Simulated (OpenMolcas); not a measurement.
# A workflow on triplet LiF

Wanted: the energy (ROHF/STO-3G), then a single-point energy (CASSCF(8,8)/STO-3G), then a single-point energy (CASPT2(8,8)/STO-3G), then a single-point energy, then a single-point energy (SC-NEVPT2(8,8)/STO-3G), then a single-point energy, then the energy (MC-PDFT[tPBE](8,8)/STO-3G) of triplet LiF. 

The calculation is run with OpenMolcas 26.06.

**What is known from experiment.**

These values describe the gas-phase molecule, not the rock-salt crystal, and are taken from reference works.

Molecular spectroscopy gives a harmonic wavenumber ωe of 910.3 cm⁻¹ and a rotational constant Be of 1.345 cm⁻¹ for the X ¹Σ⁺ ground state [9]. Both fit the common isotopologue ⁷Li¹⁹F; with ⁶Li the first would be about 6% higher and the second about 12% higher. The counterpart of ωe is a computed harmonic wavenumber, not an anharmonic fundamental.

For the structure, one compilation gives an equilibrium distance of 1.56 Å [7] and another a bond length of 1.564 Å [8]. The second figure also follows from Be with the masses of ⁷Li and ¹⁹F.

The electric dipole moment is given as 6.3 D [2], 6.33 D [3] and 21.11 × 10⁻³⁰ C m [1]. The last two are the same value in different units, to within rounding.

In thermochemistry, the bond energy is put at 135.8 kcal/mol [4], 138 kcal/mol [6] and 573 kJ/mol [5], the last falling between the other two. These energies refer to separation into neutral atoms, although the molecule is strongly ionic near its equilibrium distance. Their spread of about 2 kcal/mol makes them a coarse test of a calculation.

For the gas-phase reaction Li + HF → LiF + H, the energy change is −0.95 kcal/mol with zero-point energy included and +3.50 kcal/mol without it [10]. The sign changes because the stiff vibration of HF holds much more zero-point energy than that of LiF. A difference of bare electronic energies therefore belongs beside the positive value.

Sources

[1] a printed reference work, on ionic bonding in gas-phase alkali halide molecules
[2] a printed reference work, on supercell quantum mechanical methods for crystal defects
[3] a printed reference work, on bond lengths and dipole moments of small molecules
[4] a printed reference work, on bonding in heteronuclear diatomic molecules
[5] a printed reference work, on melting points, boiling points and bond dissociation energies
[6] a printed reference work, on polar covalence and bond energies of gaseous halides
[7] a printed reference work, on thermodynamic properties and molecular dipole moments tables
[8] a printed reference work, on calculated and experimental geometries of small molecules
[9] a printed reference work, on spectroscopic constants of diatomic molecules
[10] a printed reference work, on ab initio potential surface of lithium-hydrogen fluoride reaction

This is context; the session makes no direct comparison.

### Step 1. The system as given

LiF: 2 atoms, total charge 0, spin state triplet. SMILES of the parent species: `[Li][F]`. Geometry: a GFN2-xTB relaxation, a rough one for these elements and not checked as a minimum. That shape belongs to the parent species and isn't relaxed for this state.

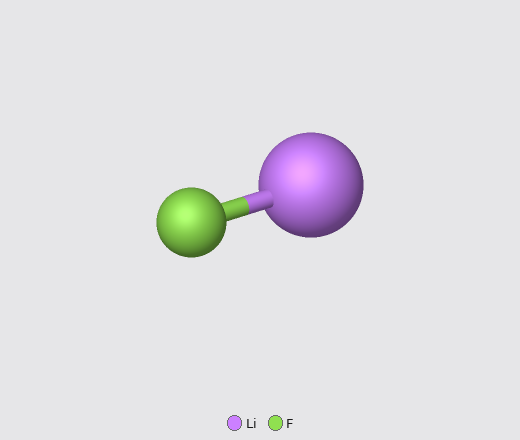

The structure, seen from a chosen angle (lithium purple, fluorine green).

### Step 2. The energy at ROHF/STO-3G (run 1)

The input, step1.input:

```
* FLi Hartree-Fock

&gateway
 baslib
 $CurrDir
 coord
 2
 angstrom
 Li      -0.647950       0.212950      -0.336390
 F        0.647950      -0.212950       0.336390
 basis
 STO-3G
 group
 NoSym

&seward

&scf
 uhf
 spin
 3
 prorbitals
 1 1

&rasscf
 fileorb
 $Project.UnaOrb
 spin
 3
 nactel
 2 0 0
 inactive
 5
 ras2
 2
 outorbitals
 Canonical
 orblisting
 Nothing
```

The basis set STO-3G is read from a file made from the Basis Set Exchange's data (not shown).

Run with:

```bash
$ export MOLCAS_MEM=1860
$ pymolcas step1.input > step1.log
```

Standard output:

```text
--- Start Module: gateway ---
[...]
--- Stop Module: gateway /rc=_RC_ALL_IS_WELL_ ---
[...]
      Basis functions           10
[...]
--- Start Module: scf ---
[...]
       Convergence after  18 Iterations
[...]
::    Total SCF energy                               -105.3107299437
[...]
      Total spin, S                                     1.0001671529
[...]
--- Stop Module: scf /rc=_RC_ALL_IS_WELL_ ---
--- Start Module: rasscf ---
[...]
      Number of active orbitals                  2
[...]
      Spin quantum number                      1.0
[...]
      Active orbitals                            2
[...]
      Number of CSFs                             1
[...]
      Number of root(s) required                 1
[...]
      Convergence after  5 iterations
[...]
      printout of CI-coefficients larger than  0.05 for root  1
      energy=    -105.310419
      conf/sym  11     Coeff  Weight
             1  uu   1.00000 1.00000
      Natural orbitals and occupation numbers for root  1
      sym 1:   1.000000   1.000000
      ************************************************************************************************************************
      *                                                    Final results                                                     *
[...]
::    RASSCF root number  1 Total energy:   -105.31041933
[...]
      Total electronic charge=   12.000000
      Total            charge=   -0.000000
[...]
      Dipole Moment (debye):
      Origin of the operator (angstrom)=    0.2984   -0.0981    0.1549
                   X=  3.2613E+00               Y= -1.0718E+00               Z=  1.6931E+00           Total=  3.8277E+00
      Quadrupole Moment (debye*angstrom):
[...]
--- Stop Module: rasscf /rc=_RC_ALL_IS_WELL_ ---
[...]
```

Wall time 1.4 s (1 thread of Intel Xeon 6975P-C (Granite Rapids), shared host); peak memory 0.37 GiB.

### Step 3. A single-point energy at CASSCF(8,8)/STO-3G (run 2)

The input, step2.inp:

```
* FLi CASSCF
&GATEWAY
BASLIB = $CurrDir
COORD
2
angstrom
Li      -0.647950       0.212950      -0.336390
F        0.647950      -0.212950       0.336390
BASIS = STO-3G
GROUP = NoSym
&SEWARD
&RASSCF
FILEORB = $CurrDir/step1.RasOrb
SPIN = 3
NACTEL = 8 0 0
INACTIVE = 2
RAS2 = 8
ORBLISTING = Nothing
ORBAPPEAR = Compact
```

The basis set STO-3G is read from a file made from the Basis Set Exchange's data (not shown).

Run with:

```bash
$ export MOLCAS_MEM=1860
$ pymolcas step2.inp > step2.log
```

Standard output:

```text
--- Start Module: gateway ---
[...]
--- Stop Module: gateway /rc=_RC_ALL_IS_WELL_ ---
--- Start Module: seward ---
[...]
      Basis functions           10
--- Stop Module: seward /rc=_RC_ALL_IS_WELL_ ---
--- Start Module: rasscf ---
[...]
      Number of active orbitals                  8
[...]
      Spin quantum number                      1.0
[...]
      Active orbitals                            8
[...]
      Number of CSFs                          2352
[...]
      Number of root(s) required                 1
[...]
      Convergence after  7 iterations
[...]
      printout of CI-coefficients larger than  0.05 for root  1
      energy=    -105.316464
      conf/sym  11111111     Coeff  Weight
             1  222uu000  -0.99720 0.99441
      Natural orbitals and occupation numbers for root  1
      sym 1:   1.999446   1.996103   1.997323   1.001001   0.997794   0.002638   0.002591   0.003104
      ************************************************************************************************************************
      *                                                    Final results                                                     *
[...]
::    RASSCF root number  1 Total energy:   -105.31646432
[...]
      Total electronic charge=   12.000000
      Total            charge=   -0.000000
[...]
      Dipole Moment (debye):
      Origin of the operator (angstrom)=    0.2984   -0.0981    0.1549
                   X=  3.2956E+00               Y= -1.0831E+00               Z=  1.7109E+00           Total=  3.8680E+00
      Quadrupole Moment (debye*angstrom):
[...]
--- Stop Module: rasscf /rc=_RC_ALL_IS_WELL_ ---
[...]
```

It took 1.2 s on 1 thread of Intel Xeon 6975P-C (Granite Rapids), shared host; peak memory 0.37 GiB.

### Step 4. A single-point energy at CASPT2(8,8)/STO-3G (run 3)

The input, step3.inp:

```
&GATEWAY
  BasLib = $CurrDir
  Coord
  2
  angstrom
  Li      -0.647950       0.212950      -0.336390
  F        0.647950      -0.212950       0.336390
  Basis = STO-3G
  Group = NoSym

&SEWARD

&RASSCF
  FileOrb = $CurrDir/step2.RasOrb
  Spin = 3
  Nactel = 8 0 0
  Inactive = 2
  Ras2 = 8
  OrbListing = Nothing
  OrbAppear = Compact

&CASPT2
  IPEA = 0.25
  Imaginary = 0.1
  Frozen = 1
```

The basis set STO-3G is read from a file made from the Basis Set Exchange's data (not shown).

Run with:

```bash
$ export MOLCAS_MEM=1860
$ pymolcas step3.inp > step3.log
```

Standard output:

```text
--- Start Module: gateway ---
[...]
--- Stop Module: gateway /rc=_RC_ALL_IS_WELL_ ---
[...]
      Basis functions           10
[...]
--- Start Module: rasscf ---
[...]
      Number of active orbitals                  8
[...]
      Spin quantum number                      1.0
[...]
      Active orbitals                            8
[...]
      Number of CSFs                          2352
[...]
      Number of root(s) required                 1
[...]
      Convergence after  5 iterations
[...]
      printout of CI-coefficients larger than  0.05 for root  1
      energy=    -105.316464
      conf/sym  11111111     Coeff  Weight
             5  22u2u000   0.99720 0.99441
      Natural orbitals and occupation numbers for root  1
      sym 1:   1.999447   1.996106   1.000997   1.997323   0.997797   0.002588   0.002638   0.003104
      ************************************************************************************************************************
      *                                                    Final results                                                     *
[...]
::    RASSCF root number  1 Total energy:   -105.31646432
[...]
      Total electronic charge=   12.000000
      Total            charge=   -0.000000
[...]
      Dipole Moment (debye):
      Origin of the operator (angstrom)=    0.2984   -0.0981    0.1549
                   X=  3.2956E+00               Y= -1.0831E+00               Z=  1.7109E+00           Total=  3.8680E+00
      Quadrupole Moment (debye*angstrom):
[...]
--- Stop Module: rasscf /rc=_RC_ALL_IS_WELL_ ---
--- Start Module: caspt2 ---
[...]
      E2 (Variational):          -0.0002069922
      Total energy:            -105.3166713106
[...]
      Reference weight:           0.99994
[...]
::    CASPT2 Root  1     Total energy:   -105.31667131
[...]
--- Stop Module: caspt2 /rc=_RC_ALL_IS_WELL_ ---
[...]
```

Run time: 1.5 s. Hardware: 1 thread of Intel Xeon 6975P-C (Granite Rapids), shared host; peak memory 0.37 GiB.

### Step 5. A single-point energy at CASPT2[IPEA 0](8,8)/STO-3G (run 4)

The input, step4.input:

```
>>> EXPORT MOLCAS_PRINT=2
&GATEWAY
BasLib=$CurrDir
Coord
2
angstrom
Li      -0.647950       0.212950      -0.336390
F        0.647950      -0.212950       0.336390
Basis=STO-3G
Group=NoSym
&SEWARD
&RASSCF
FileOrb=$CurrDir/step2.RasOrb
Spin=3
Nactel=8 0 0
Inactive=2
Ras2=8
OrbListing=Nothing
OrbAppear=Compact
&CASPT2
IPEA=0
Imaginary=0.1
Frozen=1
```

The basis set STO-3G is read from a file made from the Basis Set Exchange's data (not shown).

Run with:

```bash
$ export MOLCAS_MEM=1860
$ pymolcas step4.input > step4.log
```

Standard output:

```text
--- Start Module: gateway ---
[...]
--- Stop Module: gateway /rc=_RC_ALL_IS_WELL_ ---
[...]
      Basis functions           10
[...]
--- Start Module: rasscf ---
[...]
      Number of active orbitals                  8
[...]
      Spin quantum number                      1.0
[...]
      Active orbitals                            8
[...]
      Number of CSFs                          2352
[...]
      Number of root(s) required                 1
[...]
      Convergence after  5 iterations
[...]
      printout of CI-coefficients larger than  0.05 for root  1
      energy=    -105.316464
      conf/sym  11111111     Coeff  Weight
             5  22u2u000   0.99720 0.99441
      Natural orbitals and occupation numbers for root  1
      sym 1:   1.999447   1.996106   1.000997   1.997323   0.997797   0.002588   0.002638   0.003104
      ************************************************************************************************************************
      *                                                    Final results                                                     *
[...]
::    RASSCF root number  1 Total energy:   -105.31646432
[...]
      Total electronic charge=   12.000000
      Total            charge=   -0.000000
[...]
      Dipole Moment (debye):
      Origin of the operator (angstrom)=    0.2984   -0.0981    0.1549
                   X=  3.2956E+00               Y= -1.0831E+00               Z=  1.7109E+00           Total=  3.8680E+00
      Quadrupole Moment (debye*angstrom):
[...]
--- Stop Module: rasscf /rc=_RC_ALL_IS_WELL_ ---
--- Start Module: caspt2 ---
[...]
      E2 (Variational):          -0.0002124151
      Total energy:            -105.3166767335
[...]
      Reference weight:           0.99994
[...]
::    CASPT2 Root  1     Total energy:   -105.31667673
[...]
--- Stop Module: caspt2 /rc=_RC_ALL_IS_WELL_ ---
[...]
```

Wall time 1.5 s (1 thread of Intel Xeon 6975P-C (Granite Rapids), shared host); peak memory 0.37 GiB.

### Step 6. A single-point energy at SC-NEVPT2(8,8)/STO-3G (run 5)

The input, step5.input:

```
&GATEWAY
BasLib = $CurrDir
Coord
2
angstrom
Li      -0.647950       0.212950      -0.336390
F        0.647950      -0.212950       0.336390
Basis = STO-3G
Group = NoSym
&SEWARD
&RASSCF
FileOrb = $CurrDir/step2.RasOrb
Spin = 3
Nactel = 8 0 0
Inactive = 2
Ras2 = 8
OrbListing = Nothing
OrbAppear = Compact
&CASPT2
SC-NEVPT2
Frozen = 1
```

The basis set STO-3G is read from a file made from the Basis Set Exchange's data (not shown).

Run with:

```bash
$ export MOLCAS_MEM=1860
$ pymolcas step5.input > step5.log
```

Standard output:

```text
--- Start Module: gateway ---
[...]
--- Stop Module: gateway /rc=_RC_ALL_IS_WELL_ ---
[...]
      Basis functions           10
[...]
--- Start Module: rasscf ---
[...]
      Number of active orbitals                  8
[...]
      Spin quantum number                      1.0
[...]
      Active orbitals                            8
[...]
      Number of CSFs                          2352
[...]
      Number of root(s) required                 1
[...]
      Convergence after  5 iterations
[...]
      printout of CI-coefficients larger than  0.05 for root  1
      energy=    -105.316464
      conf/sym  11111111     Coeff  Weight
             5  22u2u000   0.99720 0.99441
      Natural orbitals and occupation numbers for root  1
      sym 1:   1.999447   1.996106   1.000997   1.997323   0.997797   0.002588   0.002638   0.003104
      ************************************************************************************************************************
      *                                                    Final results                                                     *
[...]
::    RASSCF root number  1 Total energy:   -105.31646432
[...]
      Total electronic charge=   12.000000
      Total            charge=   -0.000000
[...]
      Dipole Moment (debye):
      Origin of the operator (angstrom)=    0.2984   -0.0981    0.1549
                   X=  3.2956E+00               Y= -1.0831E+00               Z=  1.7109E+00           Total=  3.8680E+00
      Quadrupole Moment (debye*angstrom):
[...]
--- Stop Module: rasscf /rc=_RC_ALL_IS_WELL_ ---
--- Start Module: caspt2 ---
[...]
      E2 (Variational):          -0.0002130766
[...]
      E2 (Variational):          -0.0002111597
      Total energy:            -105.3166754781
[...]
      Reference weight:           0.99994
[...]
::    SC-NEVPT2 Root  1     Total energy:   -105.31667548
[...]
```

Run time: 1.8 s. Hardware: 1 thread of Intel Xeon 6975P-C (Granite Rapids), shared host; peak memory 0.37 GiB.

### Step 7. A single-point energy at PC-NEVPT2(8,8)/STO-3G (run 6)

The input, step6.inp:

```
* FLi NEVPT2
&GATEWAY
BasLib=$CurrDir
Coord
2
angstrom
Li      -0.647950       0.212950      -0.336390
F        0.647950      -0.212950       0.336390
Basis=STO-3G
Group=NoSym
&SEWARD
&RASSCF
FileOrb=$CurrDir/step2.RasOrb
Spin=3
Nactel=8 0 0
Inactive=2
Ras2=8
OrbListing=Nothing
OrbAppear=Compact
&CASPT2
PC-NEVPT2
Frozen=1
```

The basis set STO-3G is read from a file made from the Basis Set Exchange's data (not shown).

Run with:

```bash
$ export MOLCAS_MEM=1860
$ pymolcas step6.inp > step6.log
```

Standard output:

```text
--- Start Module: gateway ---
[...]
--- Stop Module: gateway /rc=_RC_ALL_IS_WELL_ ---
[...]
      Basis functions           10
[...]
--- Start Module: rasscf ---
[...]
      Number of active orbitals                  8
[...]
      Spin quantum number                      1.0
[...]
      Active orbitals                            8
[...]
      Number of CSFs                          2352
[...]
      Number of root(s) required                 1
[...]
      Convergence after  5 iterations
[...]
      printout of CI-coefficients larger than  0.05 for root  1
      energy=    -105.316464
      conf/sym  11111111     Coeff  Weight
             5  22u2u000   0.99720 0.99441
      Natural orbitals and occupation numbers for root  1
      sym 1:   1.999447   1.996106   1.000997   1.997323   0.997797   0.002588   0.002638   0.003104
      ************************************************************************************************************************
      *                                                    Final results                                                     *
[...]
::    RASSCF root number  1 Total energy:   -105.31646432
[...]
      Total electronic charge=   12.000000
      Total            charge=   -0.000000
[...]
      Dipole Moment (debye):
      Origin of the operator (angstrom)=    0.2984   -0.0981    0.1549
                   X=  3.2956E+00               Y= -1.0831E+00               Z=  1.7109E+00           Total=  3.8680E+00
      Quadrupole Moment (debye*angstrom):
[...]
--- Stop Module: rasscf /rc=_RC_ALL_IS_WELL_ ---
--- Start Module: caspt2 ---
[...]
      E2 (Variational):          -0.0002130766
[...]
      E2 (Variational):          -0.0002111597
      Total energy:            -105.3166754781
[...]
      Reference weight:           0.99994
[...]
::    PC-NEVPT2 Root  1     Total energy:   -105.31667740
[...]
```

Run time: 1.9 s. Hardware: 1 thread of Intel Xeon 6975P-C (Granite Rapids), shared host; peak memory 0.37 GiB.

### Step 8. The energy at MC-PDFT[tPBE](8,8)/STO-3G (run 7)

The input, step7.input:

```
>>> EXPORT MOLCAS_PRINT=2

&GATEWAY
 BASLIB = $CurrDir
 COORD
 2
 angstrom
 Li      -0.647950       0.212950      -0.336390
 F        0.647950      -0.212950       0.336390
 BASIS = STO-3G
 GROUP = NoSym

&SEWARD

&RASSCF
 FILEORB = $CurrDir/step2.RasOrb
 SPIN = 3
 NACTEL = 8 0 0
 INACTIVE = 2
 RAS2 = 8
 ORBLISTING = Nothing
 ORBAPPEAR = Compact

&MCPDFT
 KSDFT = T:PBE
```

The basis set STO-3G is read from a file made from the Basis Set Exchange's data (not shown).

Run with:

```bash
$ export MOLCAS_MEM=1860
$ pymolcas step7.input > step7.log
```

Standard output:

```text
--- Start Module: gateway ---
[...]
--- Stop Module: gateway /rc=_RC_ALL_IS_WELL_ ---
[...]
      Basis functions           10
[...]
--- Start Module: rasscf ---
[...]
      Number of active orbitals                  8
[...]
      Spin quantum number                      1.0
[...]
      Active orbitals                            8
[...]
      Number of CSFs                          2352
[...]
      Number of root(s) required                 1
[...]
      Convergence after  5 iterations
[...]
      printout of CI-coefficients larger than  0.05 for root  1
      energy=    -105.316464
      conf/sym  11111111     Coeff  Weight
             5  22u2u000   0.99720 0.99441
      Natural orbitals and occupation numbers for root  1
      sym 1:   1.999447   1.996106   1.000997   1.997323   0.997797   0.002588   0.002638   0.003104
      ************************************************************************************************************************
      *                                                    Final results                                                     *
[...]
::    RASSCF root number  1 Total energy:   -105.31646432
[...]
      Total electronic charge=   12.000000
      Total            charge=   -0.000000
[...]
      Dipole Moment (debye):
      Origin of the operator (angstrom)=    0.2984   -0.0981    0.1549
                   X=  3.2956E+00               Y= -1.0831E+00               Z=  1.7109E+00           Total=  3.8680E+00
      Quadrupole Moment (debye*angstrom):
[...]
--- Stop Module: rasscf /rc=_RC_ALL_IS_WELL_ ---
--- Start Module: mcpdft ---
[...]
::    MCPDFT root number  1 Total energy:   -105.52937297
--- Stop Module: mcpdft /rc=_RC_ALL_IS_WELL_ ---
[...]
```

Run time: 1.2 s. Hardware: 1 thread of Intel Xeon 6975P-C (Granite Rapids), shared host; peak memory 0.37 GiB.

### Step 9. Outcome

| quantity | value |
| --- | --- |
| run 1, ROHF/STO-3G: total energy | -105.31042 Eh |
| run 1, ROHF/STO-3G: dipole moment | 3.83 D |
| run 2, CASSCF(8,8)/STO-3G: total energy | -105.31646 Eh |
| run 2, CASSCF(8,8)/STO-3G: dipole moment (CASSCF density) | 3.87 D |
| run 3, CASPT2(8,8)/STO-3G: total energy | -105.31667 Eh |
| run 3, CASPT2(8,8)/STO-3G: dipole moment (CASSCF density) | 3.87 D |
| run 4, CASPT2[IPEA 0](8,8)/STO-3G: total energy | -105.31668 Eh |
| run 4, CASPT2[IPEA 0](8,8)/STO-3G: dipole moment (CASSCF density) | 3.87 D |
| run 5, SC-NEVPT2(8,8)/STO-3G: total energy | -105.31668 Eh |
| run 5, SC-NEVPT2(8,8)/STO-3G: dipole moment (CASSCF density) | 3.87 D |
| run 6, PC-NEVPT2(8,8)/STO-3G: total energy | -105.31668 Eh |
| run 6, PC-NEVPT2(8,8)/STO-3G: dipole moment (CASSCF density) | 3.87 D |
| run 7, MC-PDFT[tPBE](8,8)/STO-3G: total energy | -105.52937 Eh |
| run 7, MC-PDFT[tPBE](8,8)/STO-3G: dipole moment (CASSCF density) | 3.87 D |
